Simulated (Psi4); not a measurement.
**GeH3F (fluorogermane): levels of theory compared**

We compute a comparison of 4 runs (HF/6-31G**, wB97X/def2-SVP, UB3LYP5/6-311G*, PKZB/aug-cc-pVTZ-DK) of GeH3F (fluorogermane). 

The results are computed with Psi4 1.11.

1 further run of the same task is left out (it didn't finish).

**Experimental background.**

Vibrational spectroscopy of the gas gives all six fundamentals of this C₃ᵥ molecule, here as compiled values. The Ge–H stretches lie at 2120.6 cm⁻¹ (ν₁, a₁) and 2131.8 cm⁻¹ (ν₄, e) [1]. The GeH₃ deformations follow at 859.0 cm⁻¹ (ν₂, a₁) and 874.2 cm⁻¹ (ν₅, e), the Ge–F stretch at 689.1 cm⁻¹ (ν₃, a₁) and the GeH₃ rock at 642.5 cm⁻¹ (ν₆, e) [1]. These are observed fundamentals, so they include anharmonicity. It matters most for the Ge–H stretches, where harmonic wavenumbers lie higher by very roughly 70 cm⁻¹.

Microwave and infrared spectroscopy together give a Ge–F bond length of 1.732 Å in the gas, also a compiled value [2]. Zero-point motion generally makes a bond length derived from rotational constants slightly longer than the equilibrium one, here by perhaps a few thousandths of an ångström.

Photoelectron spectroscopy of the gas gives a compiled vertical ionisation energy of 12.3 eV for the 2e orbital [3]. The label counts valence orbitals only, since an all-electron numbering would also include e orbitals of the germanium core. The matching calculated quantity is the energy difference between cation and neutral molecule, both at the neutral geometry; an adiabatic value would also include the relaxation of the cation.

Sources

[1] a printed reference work, on vibrational frequencies of small polyatomic molecules
[2] a printed reference work, on gas-phase molecular structures, bond lengths and angles
[3] a printed reference work, on photoelectron ionization energies of small inorganic molecules

The runs below aren't set against these values.

## (1) Starting point

The species is GeH3F (5 atoms), meant as a singlet with charge 0. SMILES: `[F][GeH3]`. Geometry: relaxed at PBE0-D4/def2-TZVP.

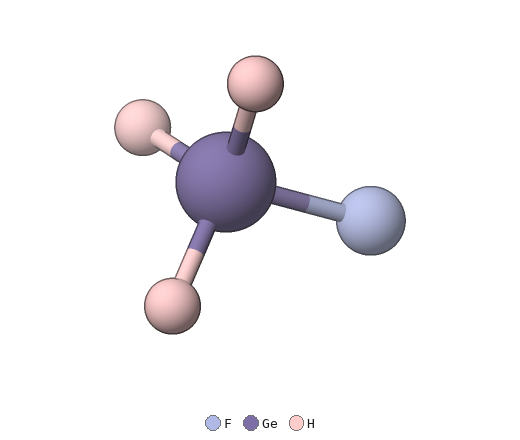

Viewed from a chosen angle; fluorine light blue, germanium purple, hydrogen pink.

## (2) A single-point energy at HF/6-31G(d,p) (spherical functions) (run 1)

fgeh3.json reads:

```json
{
  "schema_name": "qcschema_input",
  "schema_version": 1,
  "molecule": {
    "schema_name": "qcschema_molecule",
    "schema_version": 2,
    "symbols": ["F", "Ge", "H", "H", "H"],
    "geometry": [-1.97759839, 0.8962971, 2.1962397, 0.12887932, -0.07861261, -0.13757206, 2.51522547, -0.96753978, 1.24457363, -1.18637006, -2.22609737, -1.57074035, 0.61434996, 2.23667984, -1.8105466],
    "molecular_charge": 0,
    "molecular_multiplicity": 1,
    "fix_symmetry": "c1"
  },
  "driver": "energy",
  "model": {
    "method": "hf",
    "basis": "6-31G**"
  },
  "keywords": {
    "puream": true,
    "e_convergence": 1e-09,
    "d_convergence": 1e-08,
    "scf_type": "pk"
  }
}
```

Started as:

```
psi4 --qcschema fgeh3.json -n 1 --memory 1600MB
```

stdout:

```text
[...]
  Running in c1 symmetry.
[...]
  Nuclear repulsion =  126.699030089755894
[...]
  Multiplicity = 1
[...]
  Nalpha       = 22
  Nbeta        = 22
[...]
    Number of basis functions: 61
[...]
   @RHF iter   1: -2175.26582219642569   -3.30851e+00   3.74917e-02 ADIIS/DIIS
[...]
   @RHF iter  10: -2176.28031792128058   -4.36557e-11   9.80363e-09 DIIS
[...]
  @RHF Final Energy: -2176.28031792128058
   => Energetics <=
    Nuclear Repulsion Energy =            126.6990300897558939
    One-Electron Energy =               -3287.9882227903176499
    Two-Electron Energy =                 985.0088747792812001
    Total Energy =                      -2176.2803179212805844
[...]
 Multipole Moments:
 ------------------------------------------------------------------------------------
     Multipole            Electronic (a.u.)      Nuclear  (a.u.)        Total (a.u.)
 ------------------------------------------------------------------------------------
 L = 1.  Multiply by 2.5417464519 to convert [e a0] to [Debye]
 Dipole X            :          0.3893077            0.2320869            0.6213946
 Dipole Y            :         -0.1795745           -0.1077987           -0.2873732
 Dipole Z            :         -0.4317731           -0.2568343           -0.6886074
 Magnitude           :                                                    0.9710277
[...]
```

The result, in JSON:

```text
{
 "driver": "energy",
 "model": {
  "method": "hf",
  "basis": "6-31G**"
 },
 "success": true,
 "return_result": -2176.2803179212806,
 "properties": {
  "calcinfo_nbasis": 61,
  "calcinfo_nmo": 61,
  "calcinfo_nalpha": 22,
  "calcinfo_nbeta": 22,
  "calcinfo_natom": 5,
  "nuclear_repulsion_energy": 126.6990300897559,
  "return_energy": -2176.2803179212806,
  "scf_one_electron_energy": -3287.9882227903176,
  "scf_two_electron_energy": 985.0088747792812,
  "scf_dipole_moment": [0.6213945726694612, -0.2873731879669241, -0.6886073932028633],
  "scf_total_energy": -2176.2803179212806,
  "scf_iterations": 10
 }
}
```

Run time: 2.6 s. Hardware: 1 thread of Intel Xeon Platinum 8259CL at 2.50GHz (Skylake/Cascade Lake), shared host; peak memory 0.23 GiB.

## (3) The energy at wB97X/def2-SVP (run 2)

calc.py reads:

```python
import psi4

psi4.set_memory('1600 MB')
psi4.set_num_threads(1)
psi4.set_output_file('fgeh3.out', False)

mol = psi4.geometry("""
F     -1.046500     0.474300     1.162200
Ge     0.068200    -0.041600    -0.072800
H      1.331000    -0.512000     0.658600
H     -0.627800    -1.178000    -0.831200
H      0.325100     1.183600    -0.958100
symmetry c1
no_reorient
no_com
""")

psi4.set_options({
    'basis': 'def2-SVP',
    'puream': True,
    'e_convergence': 1e-09,
    'd_convergence': 1e-08,
    'scf_type': 'pk',
    'dft_radial_points': 99,
    'dft_spherical_points': 590,
})

e_tot = psi4.energy("WB97X")
print(f'WB97X energy: {e_tot:.10f} Eh')
```

Started as:

```
python calc.py
```

fgeh3.out:

```text
[...]
  Running in c1 symmetry.
[...]
  Nuclear repulsion =  126.699029936138061
[...]
  Multiplicity = 1
[...]
  Nalpha       = 22
  Nbeta        = 22
[...]
    Number of basis functions: 61
[...]
   @RKS iter   1: -2177.10505826231565   -2.38040e+00   3.81299e-02 DIIS/ADIIS
[...]
   @RKS iter  11: -2178.34643779798171    4.54747e-13   2.74505e-09 DIIS
[...]
  @RKS Final Energy: -2178.34643779798171
   => Energetics <=
    Nuclear Repulsion Energy =            126.6990299361380607
    One-Electron Energy =               -3287.6055589338502614
    Two-Electron Energy =                1053.2412838981499590
    DFT Exchange-Correlation Energy =     -70.6811926984200625
    Empirical Dispersion Energy =           0.0000000000000000
    VV10 Nonlocal Energy =                  0.0000000000000000
    Total Energy =                      -2178.3464377979821620
[...]
 Multipole Moments:
 ------------------------------------------------------------------------------------
     Multipole            Electronic (a.u.)      Nuclear  (a.u.)        Total (a.u.)
 ------------------------------------------------------------------------------------
 L = 1.  Multiply by 2.5417464519 to convert [e a0] to [Debye]
 Dipole X            :         12.2754955          -11.7310418            0.5444537
 Dipole Y            :         -4.8459068            4.5941132           -0.2517936
 Dipole Z            :        -13.8304857           13.2271380           -0.6033477
 Magnitude           :                                                    0.8507986
[...]
```

The script printed:

```text
WB97X energy: -2178.3464377980 Eh
```

Wall time 11 s (1 thread of Intel Xeon Platinum 8259CL at 2.50GHz (Skylake/Cascade Lake), shared host); peak memory 0.68 GiB.

Run 3 isn't shown in full; the table further down has it.

## (4) The energy at PKZB/aug-cc-pVTZ-DK (sfX2C, density fitting) (run 4)

calc.inp reads:

```
memory 1600 MB

molecule {
  0 1
  F     -1.046500     0.474300     1.162200
  Ge     0.068200    -0.041600    -0.072800
  H      1.331000    -0.512000     0.658600
  H     -0.627800    -1.178000    -0.831200
  H      0.325100     1.183600    -0.958100
}

set globals {
  reference rks
  scf_type df
  relativistic x2c
}

result, w = energy("pkzb/aug-cc-pVTZ-DK", return_wfn=True)
print_variables()
```

Started as:

```
psi4 -i calc.inp -o calc.out -n 1
```

calc.out:

```text
[...]
  Running in c1 symmetry.
[...]
  Nuclear repulsion =  126.699029936138061
[...]
  Multiplicity = 1
[...]
  Nalpha       = 22
  Nbeta        = 22
[...]
    Number of basis functions: 174
[...]
    WARNING: The X2C and Dirac Hamiltonians have substatially different eigenvalues!
             This is probably caused by the recontraction of the basis set.
[...]
   @DF-RKS iter   1: -2197.61192200510732   -1.66254e+00   1.45508e-02 ADIIS/DIIS
[...]
   @DF-RKS iter   9: -2199.16813416402556   -1.37890e-07   7.23850e-07 DIIS
[...]
  @DF-RKS Final Energy: -2199.16813416402556
   => Energetics <=
    Nuclear Repulsion Energy =            126.6990299361380607
    One-Electron Energy =               -3315.2241613685182529
    Two-Electron Energy =                1079.6994114024601004
    DFT Exchange-Correlation Energy =     -90.3424141341056952
    Empirical Dispersion Energy =           0.0000000000000000
    VV10 Nonlocal Energy =                  0.0000000000000000
    Total Energy =                      -2199.1681341640255596
[...]
 Multipole Moments:
 ------------------------------------------------------------------------------------
     Multipole            Electronic (a.u.)      Nuclear  (a.u.)        Total (a.u.)
 ------------------------------------------------------------------------------------
 L = 1.  Multiply by 2.5417464519 to convert [e a0] to [Debye]
 Dipole X            :          0.2744131            0.2320869            0.5064999
 Dipole Y            :         -0.1264806           -0.1077987           -0.2342793
 Dipole Z            :         -0.3044765           -0.2568343           -0.5613108
 Magnitude           :                                                    0.7915168
[...]
```

Run time: 34 s. Hardware: 1 thread of Intel Xeon Platinum 8259CL at 2.50GHz (Skylake/Cascade Lake), shared host; peak memory 1.3 GiB.

## (5) Overview of the runs

| run | level | integration grid | task | energy (Eh) | dipole moment (D) | HOMO energy (eV) | LUMO energy (eV) | wall time |
| --- | --- | --- | --- | --- | --- | --- | --- | --- |
| 1 | HF/6-31G** (spherical functions) | – | energy | -2176.280318 | 2.47 | -13.12 | 2.97 | 2.6 s |
| 2 | wB97X/def2-SVP | 99 radial × 590 angular | energy | -2178.346438 | 2.16 | -11.98 | 2.29 | 11 s |
| 3 | UB3LYP5/6-311G* (density fitting) | 75 radial × 302 angular | properties | -2178.531451 | 2.20 | -9.32 | -0.41 | 6.9 s |
| 4 | PKZB/aug-cc-pVTZ-DK (sfX2C, density fitting) | 75 radial × 302 angular | energy | -2199.168134 | 2.01 | -8.08 | -1.03 | 34 s |

## (6) Summary of results

```
            quantity           value
 run 4: total energy  -2199.16813 Eh
run 4: dipole moment          2.01 D
  run 4: HOMO energy        -8.08 eV
  run 4: LUMO energy        -1.03 eV
run 4: HOMO–LUMO gap         7.05 eV
```

**Reading.** The dipole moment (its size) runs from 2.01 D (PKZB/aug-cc-pVTZ-DK) to 2.47 D (HF/6-31G**). The two ends differ in method and basis and Hamiltonian. The HOMO–LUMO gap runs from 7.05 eV (PKZB/aug-cc-pVTZ-DK) to 16.09 eV (HF/6-31G**). Totals of different functionals can't be ranked against each other. Some runs of one species differ in core potentials or relativity; totals across that change don't compare. All runs together took 54 s, the longest 34 s.
